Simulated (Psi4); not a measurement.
# A workflow on VCl3O (vanadium oxytrichloride)

We compute a geometry optimisation (singlet VCl3O, PBE0/def2-SVPD), then a single-point energy (doublet VCl3O+, UPBE0/def2-SVPD), then a structure relaxation (doublet VCl3O+, UPBE0/def2-SVPD), then a single-point energy (doublet VCl3O−, UPBE0/def2-SVPD), then a geometry optimisation (doublet VCl3O−, UPBE0/def2-SVPD) of Cl3OV. 

The calculation is run with Psi4 1.11.

**What is known from experiment.**

All the values here are compiled ones for the gas and suit a general check better than a fine test.

The standard enthalpy of formation is −695.6 kJ/mol [1]. It is counted from the elements, so a molecular calculation reaches it only through a reaction scheme or through the enthalpies of formation of the atoms. The standard molar entropy is 344.2 J/(mol K) [1]; it tests the computed geometry and the low-frequency bending modes more than the electronic energy.

Two vibrational fundamentals are given, ν₁ at 1042 cm⁻¹ and ν₂ at 408 cm⁻¹ [2]. In the C₃ᵥ molecule these are the V=O stretch and the symmetric V–Cl stretch, both totally symmetric.

The first band in the gas-phase photoelectron spectrum lies at 11.84 eV [3]. Vanadium(V) has no d electrons, so this ionisation removes an electron of mainly chlorine lone-pair character.

The dipole moment is 0.3 D [4]. It is the small remainder of opposed V=O and V–Cl contributions, and a calculation is better judged by its absolute error than by its relative one.

Absorption maxima at 333 and 244 nm come from work of 1957 [5]. They correspond to roughly 3.7 and 5.1 eV and belong to ligand-to-metal charge transfer. A band maximum is best compared with a simulated absorption profile, since several transitions may contribute to it.

Sources

[1] a printed reference work, on thermodynamic data of vanadium compounds and ions
[2] a printed reference work, on rotational constants, vibrational frequencies and rotation barriers of molecules
[3] a printed reference work, on photoelectron spectra of gaseous metal halides and oxides
[4] a printed reference work, on dielectric and dipole properties of inorganic substances
[5] a printed reference work, on UV-visible absorption of metal halide vapours

This is context; the session makes no direct comparison.

### Step 1. The structure to begin with

The species is VCl3O (5 atoms), meant as a singlet with charge 0. SMILES: `[O]=[V]([Cl])([Cl])[Cl]`. The shape is that of a PBE0-D4/def2-TZVP optimisation. The run starts from this shape.

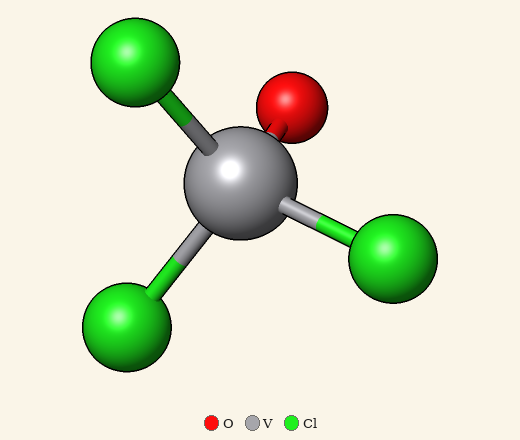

The structure, seen from a chosen angle (oxygen red, vanadium grey, chlorine green).

### Step 2. A structure relaxation at PBE0/def2-SVPD (density fitting) (run 1)

Contents of calc.inp:

```
memory 1600 mb

molecule mol {
  0 1
  O      0.181800    -1.400850     0.816180
  V      0.010330    -0.079640     0.046420
  Cl    -1.215930     1.214750     1.207020
  Cl    -0.911920    -0.510400    -1.821740
  Cl     1.935710     0.776150    -0.247870
  symmetry c1
}

set {
  basis def2-SVPD
}

energy_value, wavefunction = opt('pbe0', return_wfn=True)
```

Run with:

```
$ psi4 calc.inp calc.out -n 1
```

calc.out:

```text
[...]
  Running in c1 symmetry.
[...]
  Nuclear repulsion =  558.354898856288287
[...]
  Multiplicity = 1
[...]
  Nalpha       = 41
  Nbeta        = 41
[...]
    Number of basis functions: 138
[...]
   @DF-RKS iter   1: -2398.21444880282252   -8.69706e-02   7.20121e-03 DIIS/ADIIS
[...]
   @DF-RKS iter   8: -2398.68673749227037   -5.45697e-12   3.23717e-09 DIIS
[...]
    Orbital Energies [Eh]
    ---------------------
    Doubly Occupied:
       1A   -197.318536     2A   -101.725964     3A   -101.725928
       4A   -101.725898     5A    -22.553242     6A    -19.311482
       7A    -19.030464     8A    -19.030463     9A    -19.026320
      10A     -9.574958    11A     -9.574920    12A     -9.574886
      13A     -7.312432    14A     -7.312397    15A     -7.312375
      16A     -7.309402    17A     -7.309370    18A     -7.309328
      19A     -7.307753    20A     -7.307705    21A     -7.307668
      22A     -2.832146    23A     -1.861237    24A     -1.843262
      25A     -1.843251    26A     -0.988056    27A     -0.871540
      28A     -0.862523    29A     -0.862471    30A     -0.476436
      31A     -0.470680    32A     -0.470672    33A     -0.439143
      34A     -0.434087    35A     -0.434015    36A     -0.403023
[...]
  @DF-RKS Final Energy: -2398.68673749227037
   => Energetics <=
    Nuclear Repulsion Energy =            557.0949373937835389
    One-Electron Energy =               -4412.2524712557979001
    Two-Electron Energy =                1560.4947072467630278
    DFT Exchange-Correlation Energy =    -104.0239108770191905
    Empirical Dispersion Energy =           0.0000000000000000
    VV10 Nonlocal Energy =                  0.0000000000000000
    Total Energy =                      -2398.6867374922703675
[...]
 Multipole Moments:
 ------------------------------------------------------------------------------------
     Multipole            Electronic (a.u.)      Nuclear  (a.u.)        Total (a.u.)
 ------------------------------------------------------------------------------------
 L = 1.  Multiply by 2.5417464519 to convert [e a0] to [Debye]
 Dipole X            :         -0.0070919           -0.0135672           -0.0206591
 Dipole Y            :          0.0568155            0.0973796            0.1541951
 Dipole Z            :         -0.0329132           -0.0564329           -0.0893461
 Magnitude           :                                                    0.1794036
[...]
  -Total Gradient:
     Atom            X                  Y                   Z
    ------   -----------------  -----------------  -----------------
       1       -0.000000100663    -0.000012583614    -0.000037304782
       2       -0.000064959703    -0.000196327775     0.000185866298
       3        0.000115747495     0.000012089492    -0.000215057992
       4       -0.000049967561     0.000044783850     0.000042810844
       5        0.000223161072     0.000154108037     0.000072107856
[...]
    Final optimized geometry and variables:
    Molecular point group: c1
    Full point group: C1
    Geometry (in Angstrom), charge = 0, multiplicity = 1:
    O            0.200049004804    -1.540694247803     0.897022984628
    V            0.029449294618    -0.224676207196     0.130732041418
    CL          -1.201745112006     1.068435432736     1.300038271201
    CL          -0.897551631224    -0.664687931759    -1.741058087934
    CL           1.964890550548     0.628290018926    -0.159738056101
    Psi4 run time: 0:00:55.44
[...]
```

Standard output:

```text
Optimizer: Optimization complete!
```

Run time: 57 s. Hardware: 1 thread of AMD EPYC 7R43 (Zen 3), shared host; peak memory 0.77 GiB.

Step by step:

```
step  energy from the first frame kept (eV)  largest force (eV/Å)
   0                                 0.0000                0.4004
   1                                -0.0022                0.0496
   2                                -0.0024                0.0274
   3                                -0.0024                0.0144
```

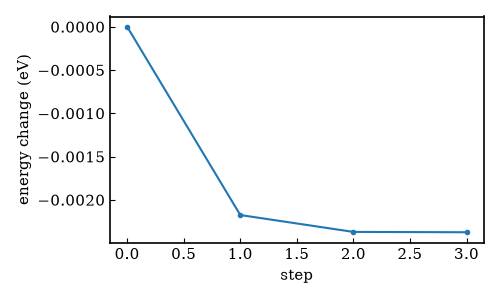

Energy along the run.

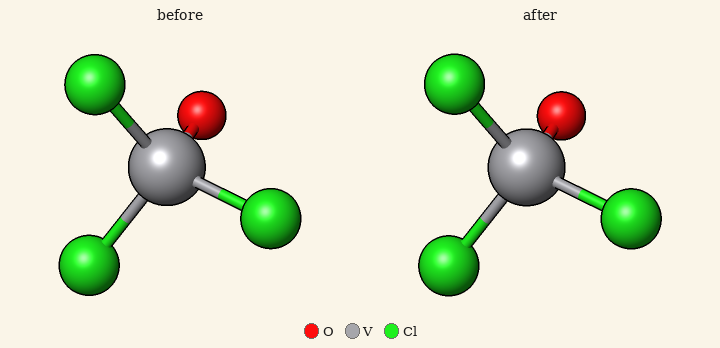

Before and after, at one scale.

After the run. Bond lengths: O1–V2 1.532 Å, V2–Cl3 2.134 Å, V2–Cl4 2.135 Å, V2–Cl5 2.135 Å. Angles: O1–V2–Cl3 108.1°, O1–V2–Cl4 108.0°, O1–V2–Cl5 108.1°, Cl3–V2–Cl4 110.8°, Cl3–V2–Cl5 110.8°, Cl4–V2–Cl5 110.9°.

### Step 3. The doublet cation: the energy at UPBE0/def2-SVPD (density fitting) (run 2)

Contents of cl3ov.xyz:

```xyz
5
Cl3OV
O      0.180934    -1.393424     0.811224
V      0.010335    -0.077406     0.044933
Cl    -1.220860     1.215706     1.214239
Cl    -0.916666    -0.517418    -1.826857
Cl     1.945776     0.775560    -0.245537
```

Contents of run.py:

```python
import psi4

psi4.set_memory(1600000000)
psi4.set_num_threads(1)
psi4.set_output_file('run.log', False)

with open('cl3ov.xyz') as f:
    atoms = ''.join(f.readlines()[2:])
mol = psi4.geometry('1 2\n' + atoms + 'symmetry c1')

psi4.set_options({
    'reference': 'uks',
})

result, w = psi4.energy('pbe0/def2-SVPD', return_wfn=True)
print('E =', round(result, 9))
for k, v in sorted(psi4.core.scalar_variables().items()):
    print(f'{k:45s} {v:18.10f}')
```

Run with:

```
$ python run.py
```

run.log:

```text
[...]
  Running in c1 symmetry.
[...]
  Nuclear repulsion =  557.094936917417385
[...]
  Multiplicity = 2
[...]
  Nalpha       = 41
  Nbeta        = 40
[...]
    Number of basis functions: 138
[...]
   @DF-UKS iter   1: -2397.76999725895075    3.51033e-01   7.26369e-03 ADIIS/DIIS
[...]
   @DF-UKS iter  14: -2398.25518737808216   -4.69855e-07   8.79007e-07 DIIS
[...]
   @S^2 Observed:                8.059350377E-01
[...]
    Orbital Energies [Eh]
    ---------------------
    Alpha Occupied:
       1A   -197.517125     2A   -101.967214     3A   -101.967177
       4A   -101.967109     5A    -22.749767     6A    -19.515633
       7A    -19.227288     8A    -19.227287     9A    -19.222963
      10A     -9.814249    11A     -9.814201    12A     -9.814147
      13A     -7.556069    14A     -7.556019    15A     -7.555969
      16A     -7.549506    17A     -7.549474    18A     -7.549409
      19A     -7.544454    20A     -7.544394    21A     -7.544342
      22A     -3.028434    23A     -2.058303    24A     -2.039380
      25A     -2.039373    26A     -1.185152    27A     -1.105427
      28A     -1.097100    29A     -1.097040    30A     -0.675321
      31A     -0.671845    32A     -0.671825    33A     -0.653204
      34A     -0.651507    35A     -0.651484    36A     -0.633931
[...]
  @DF-UKS Final Energy: -2398.25518737808216
   => Energetics <=
    Nuclear Repulsion Energy =            557.0949369174173853
    One-Electron Energy =               -4394.2318215298791984
    Two-Electron Energy =                1542.6361146401200131
    DFT Exchange-Correlation Energy =    -103.7544174057403836
    Empirical Dispersion Energy =           0.0000000000000000
    VV10 Nonlocal Energy =                  0.0000000000000000
    Total Energy =                      -2398.2551873780821552
[...]
 Multipole Moments:
 ------------------------------------------------------------------------------------
     Multipole            Electronic (a.u.)      Nuclear  (a.u.)        Total (a.u.)
 ------------------------------------------------------------------------------------
 L = 1.  Multiply by 2.5417464519 to convert [e a0] to [Debye]
 Dipole X            :         -0.0459525           -0.0135683           -0.0595207
 Dipole Y            :          0.3524496            0.0973796            0.4498292
 Dipole Z            :         -0.2053279           -0.0564329           -0.2617608
 Magnitude           :                                                    0.5238394
[...]
```

On the terminal:

```text
E = -2398.255187378
CURRENT ENERGY                                  -2398.2551873781
CURRENT REFERENCE ENERGY                        -2398.2551873781
DD SOLVATION ENERGY                                 0.0000000000
DFT FUNCTIONAL TOTAL ENERGY                     -2398.2551873781
DFT TOTAL ENERGY                                -2398.2551873781
DFT VV10 ENERGY                                     0.0000000000
DFT XC ENERGY                                    -103.7544174057
GRID ELECTRONS ALPHA                               41.0000031227
GRID ELECTRONS BETA                                40.0000033941
GRID ELECTRONS TOTAL                               81.0000065167
NUCLEAR REPULSION ENERGY                          557.0949369174
ONE-ELECTRON ENERGY                             -4394.2318215299
PCM POLARIZATION ENERGY                             0.0000000000
PE ENERGY                                           0.0000000000
SCF ITERATION ENERGY                            -2398.2551873781
SCF ITERATIONS                                     14.0000000000
SCF TOTAL ENERGY                                -2398.2551873781
TWO-ELECTRON ENERGY                              1542.6361146401
XC GRID RADIAL POINTS                              75.0000000000
XC GRID SPHERICAL POINTS                          302.0000000000
XC GRID TOTAL POINTS                           109107.0000000000
```

It took 26 s on 1 thread of AMD EPYC 7R43 (Zen 3), shared host; peak memory 0.67 GiB.

### Step 4. The doublet cation: a geometry optimisation at UPBE0/def2-SVPD (density fitting) (run 3)

cl3ov.xyz is that of step 3.

Contents of cl3ov.py:

```python
import psi4

psi4.set_memory(1600000000)
psi4.set_num_threads(1)
psi4.core.set_output_file('cl3ov.out', False)

with open('cl3ov.xyz') as f:
    atoms = ''.join(f.readlines()[2:])
geom = psi4.geometry('1 2\n' + atoms + 'symmetry c1')

psi4.set_options({
    'reference': 'uks',
    'geom_maxiter': 50,
})

result, w = psi4.optimize('pbe0/def2-SVPD', return_wfn=True)
print('E =', round(result, 9))
print(geom.to_string(dtype='xyz', units='Angstrom'))
for k, v in sorted(psi4.core.scalar_variables().items()):
    print(f'{k:45s} {v:18.10f}')
```

Run with:

```
$ python cl3ov.py
```

cl3ov.out, cut to the lines that bear on the results:

```text
[...]
  Running in c1 symmetry.
[...]
  Nuclear repulsion =  557.094936917417385
[...]
  Multiplicity = 2
[...]
  Nalpha       = 41
  Nbeta        = 40
[...]
    Number of basis functions: 138
[...]
   @DF-UKS iter   1: -2397.76999725895075    3.51033e-01   7.26369e-03 ADIIS/DIIS
[...]
   @DF-UKS iter  16: -2398.25620945419496   -2.54659e-11   8.35099e-09 DIIS
[...]
   @S^2 Observed:                8.113243151E-01
[...]
  @DF-UKS Final Energy: -2398.25620945419496
   => Energetics <=
    Nuclear Repulsion Energy =            555.0298403553335902
    One-Electron Energy =               -4390.0772433064885263
    Two-Electron Energy =                1540.5424847038409553
    DFT Exchange-Correlation Energy =    -103.7512912068811062
    Empirical Dispersion Energy =           0.0000000000000000
    VV10 Nonlocal Energy =                  0.0000000000000000
    Total Energy =                      -2398.2562094541949591
[...]
 Multipole Moments:
 ------------------------------------------------------------------------------------
     Multipole            Electronic (a.u.)      Nuclear  (a.u.)        Total (a.u.)
 ------------------------------------------------------------------------------------
 L = 1.  Multiply by 2.5417464519 to convert [e a0] to [Debye]
 Dipole X            :         -0.0201598           -0.0354955           -0.0556553
 Dipole Y            :          0.1523289            0.2381628            0.3904917
 Dipole Z            :         -0.0856276           -0.1388386           -0.2244663
 Magnitude           :                                                    0.4538352
[...]
  -Total Gradient:
     Atom            X                  Y                   Z
    ------   -----------------  -----------------  -----------------
       1        0.000008161196    -0.000009557174     0.000028130671
       2       -0.000242593819    -0.000106930180    -0.000209483845
       3       -0.000066325673     0.000155804492     0.000281350370
       4        0.000308218595     0.000107953272     0.000098985379
       5       -0.000028240971     0.000036099482     0.000000296977
[...]
    Final optimized geometry and variables:
    Molecular point group: c1
    Full point group: C1
    Geometry (in Angstrom), charge = 1, multiplicity = 2:
    O            0.204885264541    -1.573012622123     0.916438563146
    V            0.036632812012    -0.270956523643     0.157884903469
[...]
```

Standard output:

```text
Some dependencies such as QCElemental have not yet finished migration to pydantic v2. If issues are encountered please downgrade pydantic or upgrade QCElemental as appropriate
	Energy has increased in a minimization.
	Energy ratio indicates iffy step.
	Intrafrag trust radius decreased to   0.25.
	Previous geometry is closer to target in internal coordinates, so using that one.

	Best geometry has RMS(Delta(q)) = 2.19e-07

Optimizer: Optimization complete!
E = -2398.256209454
5
1 2 Cl3OV
O                     0.204885264541    -1.573012622123     0.916438563146
V                     0.036632812012    -0.270956523643     0.157884903469
Cl                   -1.201946381951     1.091354710819     1.275102330915
Cl                   -0.896591687302    -0.629904439094    -1.747025582033
Cl                    1.951454527185     0.652792750225    -0.177272721013

CURRENT ENERGY                                  -2398.2562094542
CURRENT REFERENCE ENERGY                        -2398.2562094542
DD SOLVATION ENERGY                                 0.0000000000
DFT FUNCTIONAL TOTAL ENERGY                     -2398.2562094542
DFT TOTAL ENERGY                                -2398.2562094542
DFT VV10 ENERGY                                     0.0000000000
DFT XC ENERGY                                    -103.7512912069
GRID ELECTRONS ALPHA                               41.0000028222
GRID ELECTRONS BETA                                40.0000030162
GRID ELECTRONS TOTAL                               81.0000058384
NUCLEAR REPULSION ENERGY                          555.0298403553
ONE-ELECTRON ENERGY                             -4390.0772433065
OPTIMIZATION ITERATIONS                             6.0000000000
PCM POLARIZATION ENERGY                             0.0000000000
PE ENERGY                                           0.0000000000
SCF ITERATION ENERGY                            -2398.2562094542
SCF ITERATIONS                                     16.0000000000
SCF TOTAL ENERGY                                -2398.2562094542
TWO-ELECTRON ENERGY                              1540.5424847038
XC GRID RADIAL POINTS                              75.0000000000
XC GRID SPHERICAL POINTS                          302.0000000000
XC GRID TOTAL POINTS                           109141.0000000000
```

Wall time 3.1 min (1 thread of AMD EPYC 7R43 (Zen 3), shared host); peak memory 0.78 GiB.

Steps, from the record of the run:

```
step  energy from the first frame kept (eV)  largest force (eV/Å)
   0                                 0.0000                1.5293
   1                                -0.0209                0.3774
   2                                -0.0253                0.1147
   3                                -0.0270                0.0539
   4                                -0.0278                0.0274
   5                                -0.0278                0.0175
```

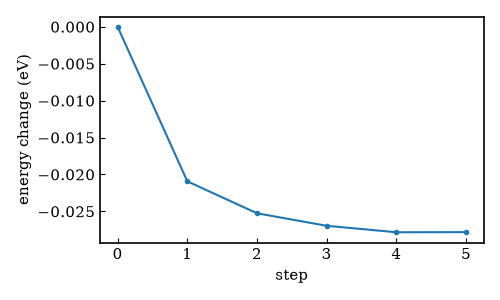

Energy along the run.

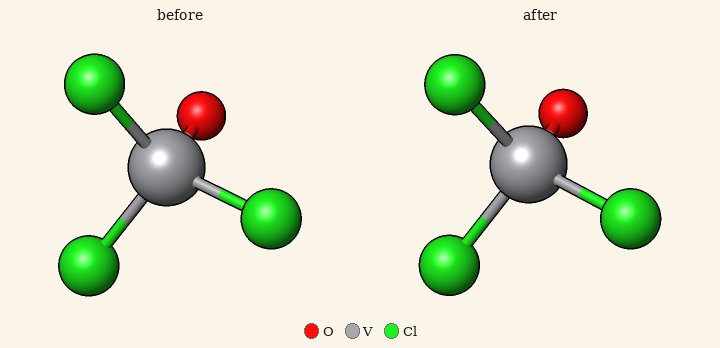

Before and after, at one scale.

After the run. Bond lengths: O1–V2 1.516 Å, V2–Cl3 2.154 Å, V2–Cl4 2.151 Å, V2–Cl5 2.152 Å. Angles: O1–V2–Cl3 110.3°, O1–V2–Cl4 110.4°, O1–V2–Cl5 110.3°, Cl3–V2–Cl4 108.4°, Cl3–V2–Cl5 108.7°, Cl4–V2–Cl5 108.6°.

### Step 5. The doublet anion: a single-point energy at UPBE0/def2-SVPD (density fitting) (run 4)

Contents of input.dat:

```
memory 1.6 GB

molecule mol {
  -1 2
  O      0.34191571    -2.63318974     1.53299119
  V      0.01953032    -0.14627614     0.08491106
  Cl    -2.30709104     2.29735139     2.29457916
  Cl    -1.73224769    -0.97777831    -3.45225940
  Cl     3.67698374     1.46559599    -0.46399768
  units au
  symmetry c1
}

set globals {
  basis     def2-SVPD
  reference uks
}

result, w = energy('pbe0', return_wfn=True)
```

Run with:

```
$ psi4 input.dat output.dat -n 1
```

output.dat:

```text
[...]
  Running in c1 symmetry.
[...]
  Nuclear repulsion =  557.094936837878777
[...]
  Multiplicity = 2
[...]
  Nalpha       = 42
  Nbeta        = 41
[...]
    Number of basis functions: 138
[...]
   @DF-UKS iter   1: -2397.95613773497325    1.64893e-01   9.65819e-03 DIIS/ADIIS
[...]
   @DF-UKS iter  13: -2398.80956097480203   -2.50180e-07   9.12322e-07 DIIS
[...]
   @S^2 Observed:                7.588785167E-01
[...]
    Orbital Energies [Eh]
    ---------------------
    Alpha Occupied:
       1A   -197.019155     2A   -101.513383     3A   -101.508287
       4A   -101.503956     5A    -22.260568     6A    -19.068496
       7A    -18.738665     8A    -18.734526     9A    -18.732207
      10A     -9.363790    11A     -9.358600    12A     -9.354179
      13A     -7.100423    14A     -7.098273    15A     -7.097409
      16A     -7.095364    17A     -7.092965    18A     -7.092354
      19A     -7.091072    20A     -7.088407    21A     -7.088066
      22A     -2.582330    23A     -1.615881    24A     -1.599421
      25A     -1.599040    26A     -0.755758    27A     -0.665731
      28A     -0.657220    29A     -0.652170    30A     -0.251273
      31A     -0.247967    32A     -0.244297    33A     -0.239690
      34A     -0.232955    35A     -0.216796    36A     -0.202548
[...]
  @DF-UKS Final Energy: -2398.80956097480203
   => Energetics <=
    Nuclear Repulsion Energy =            557.0949368378787767
    One-Electron Energy =               -4431.0780373587895156
    Two-Electron Energy =                1579.5307354990500244
    DFT Exchange-Correlation Energy =    -104.3571959529414528
    Empirical Dispersion Energy =           0.0000000000000000
    VV10 Nonlocal Energy =                  0.0000000000000000
    Total Energy =                      -2398.8095609748020252
[...]
 Multipole Moments:
 ------------------------------------------------------------------------------------
     Multipole            Electronic (a.u.)      Nuclear  (a.u.)        Total (a.u.)
 ------------------------------------------------------------------------------------
 L = 1.  Multiply by 2.5417464519 to convert [e a0] to [Debye]
 Dipole X            :          0.1259575           -0.0135683            0.1123893
 Dipole Y            :          0.0746076            0.0973796            0.1719872
 Dipole Z            :          0.0505597           -0.0564329           -0.0058732
 Magnitude           :                                                    0.2055370
[...]
```

Run time: 24 s. Hardware: 1 thread of AMD EPYC 7R43 (Zen 3), shared host; peak memory 0.67 GiB.

[end of part 1 of 2]
